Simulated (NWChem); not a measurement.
# PBE/jorge-TZP run of H2Te (hydrogen telluride)

Aim: the vertical ionisation energy of H2Te (hydrogen telluride) at PBE/jorge-TZP, from 2 runs. 

The results are computed with NWChem 7.3.0.

**Experimental background.**

Hydrogen telluride, H₂Te: measured properties of the free molecule

Q: How long is the Te–H bond?
A: Reference works give 1.653 Å for the gas, an r₀ value for the ground state from infrared spectroscopy [1], and 1.658 Å [5]. A third compiled figure, 169 pm [6], is old and too long; the usual length is about 1.66 Å. The two shorter values suit a general check of a computed geometry, but their 0.005 Å difference is not a fine test.

Q: What is the H–Te–H angle?
A: It is close to a right angle. Compiled values for the gas are 90.3° [2] and, for the r₀ structure, 90.2° [4]. An older value of 89.5 ± 1° [3] covers both within its uncertainty.

Q: What are the rotational constants?
A: For the ground vibrational level, a reference work lists A₀ = 6.248, B₀ = 6.097 and C₀ = 3.036 cm⁻¹ [4]. A₀ and B₀ differ by only 0.151 cm⁻¹, so the molecule is close to an oblate symmetric top.

Q: Where does the bending vibration lie?
A: The compiled value for ν₂ in the electronic ground state, X ¹A₁, is 860.79 cm⁻¹, from infrared spectroscopy of the gas [1]. This is an observed, anharmonic frequency; a calculated harmonic one should lie higher, by roughly 2 %.

Q: How much energy removes the first electron?
A: The first ionisation potential is 9.138 eV, a reference-work value taken from the limit of a Rydberg series in the ultraviolet absorption of the gas [1]. The matching calculated quantity is the energy difference between ion and molecule, not an orbital energy.

Sources

[1] a printed reference work, on molecular constants of electronic states of triatomic hydrides
[2] a printed reference work, on bond lengths and angles of gas-phase molecules
[3] a printed reference work, on bond angles and ionic crystal lattice energies
[4] a printed reference work, on rotational constants and geometry of small molecules
[5] a printed reference work, on equilibrium geometries of small hydride molecules
[6] a printed reference work, on bonding and hybridisation in main-group hydrides

The runs below aren't set against these values.

## Step 1: The structure to begin with

The species is H2Te (3 atoms), meant as a singlet with charge 0. As SMILES, `[TeH2]`. The coordinates come from a PBE0-D4/def2-TZVP relaxation.

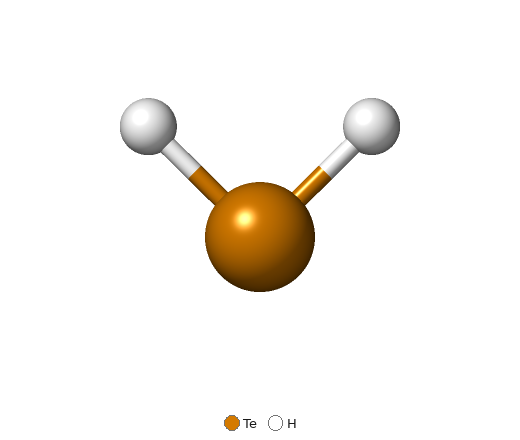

Viewed from a chosen angle; tellurium orange, hydrogen white.

## Step 2: The energy at PBE/jorge-TZP

File job.nw:

```
START job
TITLE "H2Te energy"
memory total 2200 mb
charge 0
GEOMETRY units angstroms noautosym nocenter noautoz
 Te     0.579000    -0.464000     0.259000
 H      0.251700     1.159200     0.266100
 H     -0.841600    -0.760100    -0.538300
END
BASIS spherical bse
 * library jorge-TZP
END
DFT
 xc xpbe96 cpbe96
 mult 1
 grid fine
 convergence energy 1e-08
 maxiter 100
 mulliken
 noprint "final vectors analysis"
END
TASK dft energy
```

On the command line:

```console
nwchem job.nw > job.out
```

Output:

```text
[...]
          Wavefunction type:  closed shell.
          No. of atoms     :     3
          No. of electrons :    54
[...]
          Charge           :     0
          Spin multiplicity:     1
[...]
          AO basis - number of functions:   101
[...]
              XC Information
              --------------
          PerdewBurkeErnzerhof Exchange Functional  1.000
            Perdew 1991 LDA Correlation Functional  1.000 local
           PerdewBurkeErnz. Correlation Functional  1.000 non-local
[...]
 d= 0,ls=0.0,diis     1  -6609.4340481328 -6.64D+03  1.01D-02  9.85D+00     2.9
[...]
 d= 0,ls=0.0,diis     8  -6609.4615050167 -3.05D-10  2.69D-06  2.62D-08    17.0
         Total DFT energy =    -6609.461505016749
      One electron energy =    -9102.251426606541
           Coulomb energy =     2628.912413851086
    Exchange-Corr. energy =     -169.584746439632
 Nuclear repulsion energy =       33.462254178339
[...]
      Total Density - Mulliken Population Analysis
     ---------------------------------------------
    Atom       Charge   Shell Charges
 -----------   ------   -------------------------------------------------------
    1 Te  52    52.12   0.64  1.30  0.21  1.85  2.01  2.05  1.22  0.59  0.02  5.77  1.61  4.68  6.01  3.89 -0.30  0.48 10.01  8.76  0.30  1.03  0.00  0.00  0.00
    2 H    1     0.94   0.22  0.46  0.25  0.02 -0.01  0.00
    3 H    1     0.94   0.22  0.46  0.25  0.02 -0.01  0.00
[...]
```

Wall time 18 s (1 thread of Intel Xeon 6975P-C (Granite Rapids), shared host); peak memory 0.13 GiB.

## Step 3: The doublet cation at the same level

File h2te.nw:

```
start h2te
title "H2Te"
memory 2200 mb
charge 1

geometry noautosym nocenter noautoz
Te     0.579000    -0.464000     0.259000
H      0.251700     1.159200     0.266100
H     -0.841600    -0.760100    -0.538300
end

basis spherical bse
* library jorge-TZP
end

dft
xc xpbe96 cpbe96
mult 2
grid fine
convergence energy 1e-08
iterations 100
mulliken
noprint "final vectors analysis"
end

task dft energy
```

On the command line:

```console
nwchem h2te.nw > h2te.out
```

Output:

```text
[...]
          Wavefunction type:  spin polarized.
          No. of atoms     :     3
          No. of electrons :    53
[...]
          Charge           :     1
          Spin multiplicity:     2
[...]
          AO basis - number of functions:   101
[...]
              XC Information
              --------------
          PerdewBurkeErnzerhof Exchange Functional  1.000
            Perdew 1991 LDA Correlation Functional  1.000 local
           PerdewBurkeErnz. Correlation Functional  1.000 non-local
[...]
 d= 0,ls=0.0,diis     1  -6608.8911034948 -6.64D+03  1.92D-02  7.96D+00     3.1
[...]
 d= 0,ls=0.0,diis    10  -6609.1222834812 -6.42D-09  1.45D-06  1.41D-09    24.2
[...]
         Total DFT energy =    -6609.122283481223
      One electron energy =    -9085.288079821716
           Coulomb energy =     2612.023901195887
    Exchange-Corr. energy =     -169.320359033732
 Nuclear repulsion energy =       33.462254178339
[...]
      Total Density - Mulliken Population Analysis
     ---------------------------------------------
    Atom       Charge   Shell Charges
 -----------   ------   -------------------------------------------------------
    1 Te  52    51.38   0.64  1.30  0.21  1.85  2.01  2.04  1.34  0.52 -0.00  5.77  1.61  4.68  6.02  3.47 -0.43  0.25 10.01  8.76  0.32  1.01  0.00  0.00  0.00
    2 H    1     0.81   0.21  0.42  0.18  0.02 -0.02  0.00
    3 H    1     0.81   0.21  0.42  0.18  0.02 -0.02  0.00
[...]
      <S2> =      0.7532 (Exact =     0.7500)
[...]
```

Run time: 25 s. Hardware: 1 thread of Intel Xeon 6975P-C (Granite Rapids), shared host; peak memory 0.13 GiB.

## Step 4: Results

Level: PBE/jorge-TZP.

| quantity | value |
| --- | --- |
| singlet H2Te: total energy | -6609.46151 Eh |
| singlet H2Te: dipole moment | 0.71 D |
| doublet cation: total energy | -6609.12228 Eh |
| doublet cation: ⟨S²⟩ | 0.753 |
| vertical ionisation energy (to the doublet cation) | 9.231 eV |

What this shows: The vertical ionisation energy comes to 9.23 eV (891 kJ/mol). Mulliken charges (singlet H2Te) run from -0.12 on Te1 to +0.06 on H2.
